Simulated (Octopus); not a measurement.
# PBE (scalar, in the pseudopotentials, sg15 potentials, pseudopotentials sg15, grid spacing 0.17 angstrom) run of GeH4 (SMILES [GeH4])

What is the vertical singlet–triplet gap of GeH4 at PBE (scalar, in the pseudopotentials, sg15 potentials, pseudopotentials sg15, grid spacing 0.17 angstrom)? 

The calculation is run with Octopus 16.4.

7 further runs of the same task are left out: 6 that didn't finish, 1 set aside as unsound or not needed.

**Experimental background.**

All the values below are taken from reference works and serve as general checks on a calculation rather than fine tests.

The Ge-H bond length of the tetrahedral molecule is given as 1.5251 Å, from infrared and Raman spectroscopy [2], and as 1.527 Å [1]. The two differ by about 0.002 Å, so either can serve as the reference for a computed geometry.

The fundamentals from vibrational spectroscopy are ν1 (a1) at 2106 cm⁻¹, ν2 (e) at 930.9 cm⁻¹, ν3 (t2) at 2113.6 cm⁻¹ and ν4 (t2) at 819.3 cm⁻¹ [3]. The antisymmetric stretch is also listed at 2114 cm⁻¹ [1]. In these older values the two stretches lie about 8 cm⁻¹ apart; later high-resolution work puts them closer still, within roughly 1 cm⁻¹, so their order is a poor test of a harmonic calculation. Against a static calculation, zero-point motion lengthens the bond by roughly 0.01 Å, and anharmonicity lowers the stretching fundamentals by roughly 80 cm⁻¹ from their harmonic values.

Soft X-ray absorption shows Ge 3p excitation lines at 124.7 and 129.7 eV [4]. These compare with energies of core-excited states, not with ground-state orbital energies.

The ⁷³Ge NMR shift is −283.7 ppm relative to Me4Ge [5], probably measured in the liquid or in solution rather than in the gas, so it is only a rough guide for the free molecule; a computed counterpart needs the shielding of both molecules at the same level of theory.

Two energies call for caution. The proton affinity, for formation of GeH5⁺, is 166.2 kcal/mol from work of 1980 [6]; it is tied to the scale of its time, and the later scale is higher. The first ionisation potential is listed as 11.33 eV [6], an old onset value well above the adiabatic threshold of about 10.5 eV from later photoionisation work, and it is not a sound reference for an adiabatic calculation.

Sources

[1] a printed reference work, on XH stretching frequencies of simple hydrides
[2] a printed reference work, on gas-phase molecular structures, bond lengths and angles
[3] a printed reference work, on vibrational frequencies of small polyatomic molecules
[4] a printed reference work, on synchrotron absorption and photoionization spectroscopy of molecules
[5] a printed reference work, on NMR chemical shifts of germanium, tin and lead
[6] a printed reference work, on gas-phase ion energetics and ionization potentials

The runs below aren't set against these values.

### 1 The structure to begin with

GeH4 has 5 atoms, charge 0, and is taken as a singlet. As SMILES, `[GeH4]`. Geometry: relaxed at PBE0-D4/def2-TZVP.

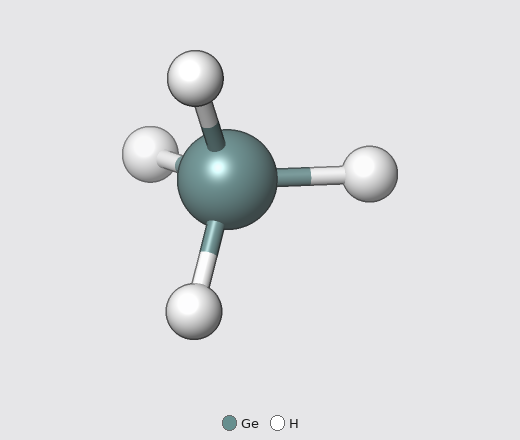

Viewed from a chosen angle; germanium teal, hydrogen white.

### 2 Energy and gradient at PBE (scalar, in the pseudopotentials, sg15 potentials, pseudopotentials sg15, grid spacing 0.17 angstrom)

Input file geometry.xyz:

```xyz
5

Ge     0.000100     0.000080    -0.000020
H      1.148100    -0.756320     0.680580
H     -1.238800    -0.030020     0.904180
H     -0.329200    -0.669120    -1.340620
H      0.419800     1.455380    -0.244120
```

On the command line:

```sh
$ OMP_NUM_THREADS=1 octopus > gs.log
```

What it wrote:

```text
Version                : 16.4
[... 125 lines left out ...]
Converged eigenvectors: 0
#  State  Eigenvalue [eV]  Occupation    Error
[... 9 lines left out ...]
Converged eigenvectors: 0
#  State  Eigenvalue [eV]  Occupation    Error
[... 73 lines left out ...]
Converged eigenvectors: 0
#  State  Eigenvalue [eV]  Occupation    Error
[... 9 lines left out ...]
Converged eigenvectors: 0
#  State  Eigenvalue [eV]  Occupation    Error
[... 6 lines left out ...]
Info: SCF converged in   25 iterations
[... 1 line left out ...]
**   Some of the states are not fully converged!
[... 1 line left out ...]
Octopus emitted 2 warnings.
```

It took 28 s on 1 thread of Arm Neoverse V2, shared host; peak memory 0.17 GiB.

### 3 The triplet at the same level

geometry.xyz is that of step 2.

On the command line:

```sh
$ OMP_NUM_THREADS=1 octopus > gs.log
```

What it wrote:

```text
Version                : 16.4
[... 103 lines left out ...]
** Warning:
[... 35 lines left out ...]
Converged eigenvectors: 0
#  State  Spin  Eigenvalue [eV]  Occupation    Error
[... 18 lines left out ...]
Converged eigenvectors: 0
#  State  Spin  Eigenvalue [eV]  Occupation    Error
[... 80 lines left out ...]
Converged eigenvectors: 0
#  State  Spin  Eigenvalue [eV]  Occupation    Error
[... 18 lines left out ...]
Converged eigenvectors: 3
#  State  Spin  Eigenvalue [eV]  Occupation    Error
[... 15 lines left out ...]
Info: SCF converged in   47 iterations
[... 1 line left out ...]
**   Some of the states are not fully converged!
[... 1 line left out ...]
Octopus emitted 3 warnings.
```

Run time: 2.3 min. Hardware: 1 thread of Arm Neoverse V2, shared host; peak memory 0.22 GiB.

### 4 Summary of results

At PBE (scalar, in the pseudopotentials, sg15 potentials, pseudopotentials sg15, grid spacing 0.17 angstrom):

```
                                        quantity         value
                           singlet: total energy  -73.12039 Eh
                          singlet: dipole moment        0.00 D
                            singlet: HOMO energy      -8.34 eV
               singlet: largest force on an atom    0.183 eV/Å
                           triplet: total energy  -72.84225 Eh
                          triplet: dipole moment        0.69 D
     triplet: HOMO energy (highest over α and β)      -2.05 eV
               triplet: largest force on an atom    6.168 eV/Å
vertical energy of the triplet above the singlet      7.568 eV
```

What this shows: At this shape the triplet lies 7.57 eV (175 kcal/mol) above the singlet.
